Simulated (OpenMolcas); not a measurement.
# SiH (SMILES [SiH]): levels of theory compared

We compute a comparison of 3 runs (UM06-2X/6-311G, ROMP2/6-311G, ROCCSD(T)/6-311G) of SiH. 

The calculation is run with OpenMolcas 26.06.

1 further run of the same task is left out (set aside as unsound or not needed).

**What is known from experiment.**

Silylidyne, SiH: measured properties of the free radical

All values refer to the gas-phase diatomic molecule and, apart from the plasma measurement, describe its ground state. All are taken from reference works.

Electronic spectroscopy gives the rotational constant of the X ²Π state, B_e = 7.500 cm⁻¹ [5]. For ²⁸SiH this constant corresponds to the compiled bond lengths, which are 1.520 Å [2] and 1.521 Å [3].

For the vibration, molecular spectroscopy gives a harmonic wavenumber ω_e of 2045 cm⁻¹ for ²⁸SiH [4], while another compilation has 2041.8 cm⁻¹ [2]. Both are harmonic constants, so they compare directly with a calculated harmonic frequency and not with an anharmonic fundamental.

Laser-induced fluorescence detects the radical in silane or disilane plasmas, where it is excited from X ²Π to A ²Δ at 413 nm [6]. This corresponds to a photon energy of about 3.0 eV.

The compiled dissociation energy D₀ is 3.06 eV [4]. It is counted from the lowest vibrational level, so a well depth calculated without zero-point energy should be larger by roughly 0.13 eV, which far exceeds the last digit quoted.

Compiled thermochemical data give an enthalpy of formation from the elements of 376.6 ± 8.4 kJ/mol at 298 K [1]. That uncertainty, nearly 0.1 eV, limits how closely the value can test a calculated energy.

Sources

[1] a printed reference work, on enthalpies of formation of free radicals
[2] a printed reference work, on ab initio calculations of small molecule properties
[3] a printed reference work, on bond force constants and lengths of diatomic molecules
[4] a printed reference work, on spectroscopic constants of diatomic molecules
[5] a printed reference work, on spectroscopic constants of diatomic molecules
[6] a printed reference work, on laser-induced fluorescence detection of plasma species

This is context; the session makes no direct comparison.

## 1. The system as given

SiH: 2 atoms, total charge 0, spin state doublet. As SMILES, `[SiH]`. The shape is that of a PBE0-D4/def2-TZVP optimisation.

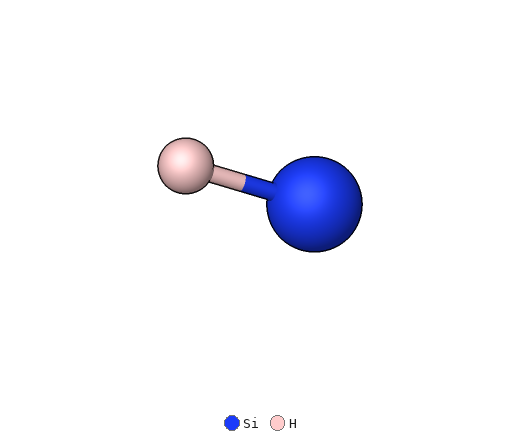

The structure, seen from a chosen angle (silicon blue, hydrogen pink).

## 2. The energy at UM06-2X/6-311G (run 1)

Contents of test.input:

```
&GATEWAY
  BASLIB = $CurrDir
  COORD
  2
  angstrom
  Si       0.000000       0.000000      -0.007580
  H        0.000000       0.000000       1.524140
  BASIS = 6-311G
  GROUP = NoSym

&SEWARD
  GRIDINPUT
  Grid=UltraFine
  End of Grid

&SCF
  UHF
  SPIN = 2
  KSDFT = M062X
  THRESHOLDS = 1e-10 1e-07 1e-07 1e-05
  PRORBITALS = 1 1
```

The basis set 6-311G is read from a file made from the Basis Set Exchange's data (not shown).

Launch:

```bash
$ export MOLCAS_MEM=1860
$ pymolcas test.input > test.log
```

The program printed:

```text
--- Start Module: gateway ---
[...]
--- Stop Module: gateway /rc=_RC_ALL_IS_WELL_ ---
--- Start Module: seward ---
[...]
      Basis functions           24
--- Stop Module: seward /rc=_RC_ALL_IS_WELL_ ---
--- Start Module: scf ---
[...]
       Convergence after  36 Iterations
[...]
::    Total KS-DFT energy                            -289.9511235522
[...]
      Total spin, S                                     0.5007099661
[...]
      Total electronic charge=   15.000000
      Total            charge=   -0.000000
[...]
      Dipole Moment (debye):
      Origin of the operator (angstrom)=    0.0000    0.0000    0.0457
                   X= -1.0414E-12               Y= -3.0483E-13               Z=  3.5757E-01           Total=  3.5757E-01
      Quadrupole Moment (debye*angstrom):
[...]
--- Stop Module: scf /rc=_RC_ALL_IS_WELL_ ---
[...]
```

Wall time 12 s (1 thread of Arm Neoverse V1, shared host); peak memory 0.37 GiB.

## 3. The energy at ROMP2/6-311G (run 2)

Contents of test.input:

```
* HSi ROMP2

&GATEWAY
 BasLib=$CurrDir
 Coord
 2
 angstrom
 Si       0.000000       0.000000      -0.007580
 H        0.000000       0.000000       1.524140
 Basis=6-311G
 Group=NoSym

&SEWARD

&SCF
 UHF
 Spin=2
 Thresholds=1e-10 1e-07 1e-07 1e-05
 PrOrbitals=1 1

&RASSCF
 FileOrb=$Project.UnaOrb
 Spin=2
 Nactel=1 0 0
 Inactive=7
 Ras2=1
 OutOrbitals=Canonical
 OrbListing=Nothing

&CASPT2
 IPEA=0.0
 Frozen=5
```

The basis set 6-311G is read from a file made from the Basis Set Exchange's data (not shown).

Launch:

```bash
$ export MOLCAS_MEM=1860
$ pymolcas test.input > test.log
```

The program printed:

```text
--- Start Module: gateway ---
[...]
--- Stop Module: gateway /rc=_RC_ALL_IS_WELL_ ---
[...]
      Basis functions           24
[...]
       Convergence after  12 Iterations
[...]
::    Total SCF energy                               -289.4129436735
[...]
      Total spin, S                                     0.5016799351
[...]
--- Start Module: rasscf ---
[...]
      Number of active orbitals                  1
[...]
      Spin quantum number                      0.5
[...]
      Active orbitals                            1
[...]
      Number of CSFs                             1
[...]
      Number of root(s) required                 1
[...]
      Convergence after  7 iterations
[...]
      printout of CI-coefficients larger than  0.05 for root  1
      energy=    -289.412152
      conf/sym  1     Coeff  Weight
             1  u   1.00000 1.00000
      Natural orbitals and occupation numbers for root  1
      sym 1:   1.000000
      ************************************************************************************************************************
      *                                                    Final results                                                     *
[...]
::    RASSCF root number  1 Total energy:   -289.41215195
[...]
      Total electronic charge=   15.000000
      Total            charge=   -0.000000
[...]
      Dipole Moment (debye):
      Origin of the operator (angstrom)=    0.0000    0.0000    0.0457
                   X= -1.2879E-08               Y= -5.9673E-08               Z=  3.9863E-01           Total=  3.9863E-01
      Quadrupole Moment (debye*angstrom):
[...]
--- Stop Module: rasscf /rc=_RC_ALL_IS_WELL_ ---
--- Start Module: caspt2 ---
[...]
      E2 (Variational):          -0.0338551982
      Total energy:            -289.4460071446
[...]
      Reference weight:           0.97874
[...]
::    CASPT2 Root  1     Total energy:   -289.44600714
[...]
```

Run time: 2.5 s. Hardware: 1 thread of Arm Neoverse V1, shared host; peak memory 0.37 GiB.

## 4. The energy at ROCCSD(T)/6-311G (run 3)

Contents of test.inp:

```
>>> EXPORT MOLCAS_PRINT=2

&GATEWAY
 BasLib=$CurrDir
 Coord
 2
 angstrom
 Si       0.000000       0.000000      -0.007580
 H        0.000000       0.000000       1.524140
 Basis=6-311G
 Group=NoSym

&SEWARD

&SCF
 UHF
 Spin=2
 Thresholds=1e-10 1e-07 1e-07 1e-05
 PrOrbitals=1 1

&RASSCF
 FileOrb=$Project.UnaOrb
 Spin=2
 Nactel=1 0 0
 Inactive=7
 Ras2=1
 OutOrbitals=Canonical
 OrbListing=Nothing

&MOTRA
 JobIph
 Frozen=5

&CCSDT
 CCT
 Triples=3
 Iterations=80
 Accuracy=1e-08
 Extrapolation=5 4
```

The basis set 6-311G is read from a file made from the Basis Set Exchange's data (not shown).

Launch:

```bash
$ export MOLCAS_MEM=1860
$ pymolcas test.inp > test.log
```

The program printed:

```text
--- Start Module: gateway ---
[...]
--- Stop Module: gateway /rc=_RC_ALL_IS_WELL_ ---
[...]
      Basis functions           24
[...]
       Convergence after  12 Iterations
[...]
::    Total SCF energy                               -289.4129436735
[...]
      Total spin, S                                     0.5016799351
[...]
      Number of active orbitals                  1
[...]
      Spin quantum number                      0.5
[...]
      Active orbitals                            1
[...]
      Number of CSFs                             1
[...]
      Number of root(s) required                 1
[...]
      Convergence after  7 iterations
[...]
      printout of CI-coefficients larger than  0.05 for root  1
      energy=    -289.412152
      conf/sym  1     Coeff  Weight
             1  u   1.00000 1.00000
      Natural orbitals and occupation numbers for root  1
      sym 1:   1.000000
      ************************************************************************************************************************
      *                                                    Final results                                                     *
[...]
::    RASSCF root number  1 Total energy:   -289.41215195
[...]
      Total electronic charge=   15.000000
      Total            charge=   -0.000000
[...]
      Dipole Moment (debye):
      Origin of the operator (angstrom)=    0.0000    0.0000    0.0457
                   X= -1.2879E-08               Y= -5.9673E-08               Z=  3.9863E-01           Total=  3.9863E-01
      Quadrupole Moment (debye*angstrom):
[...]
--- Start Module: motra ---
[...]
--- Start Module: ccsdt ---
[...]
      Convergence after                    12  Iterations
      Total energy (diff) :    -289.46057965       0.00000001
[...]
 METHOD                       : CCSD+T(CCSD)+<T3(1)WT1>+<T3(1)UT2> = CCSD(T)
[...]
       CCSD     =      -289.4605796486484
[...]
```

Wall time 2.6 s (1 thread of Arm Neoverse V1, shared host); peak memory 0.37 GiB.

## 5. All runs side by side

| run | level | integration grid | frozen core orbitals | energy (Eh) | wall time |
| --- | --- | --- | --- | --- | --- |
| 1 | UM06-2X/6-311G | UltraFine | – | -289.951124 | 12 s |
| 2 | ROMP2/6-311G | – | 5 | -289.446007 | 2.5 s |
| 3 | ROCCSD(T)/6-311G | – | 5 | -289.461058 | 2.6 s |

## 6. Summary of results

| quantity | value |
| --- | --- |
| run 3: total energy | -289.46106 Eh |
| run 3: (T) correction | -0.48 mEh |

All runs together took 17 s, the longest 12 s.
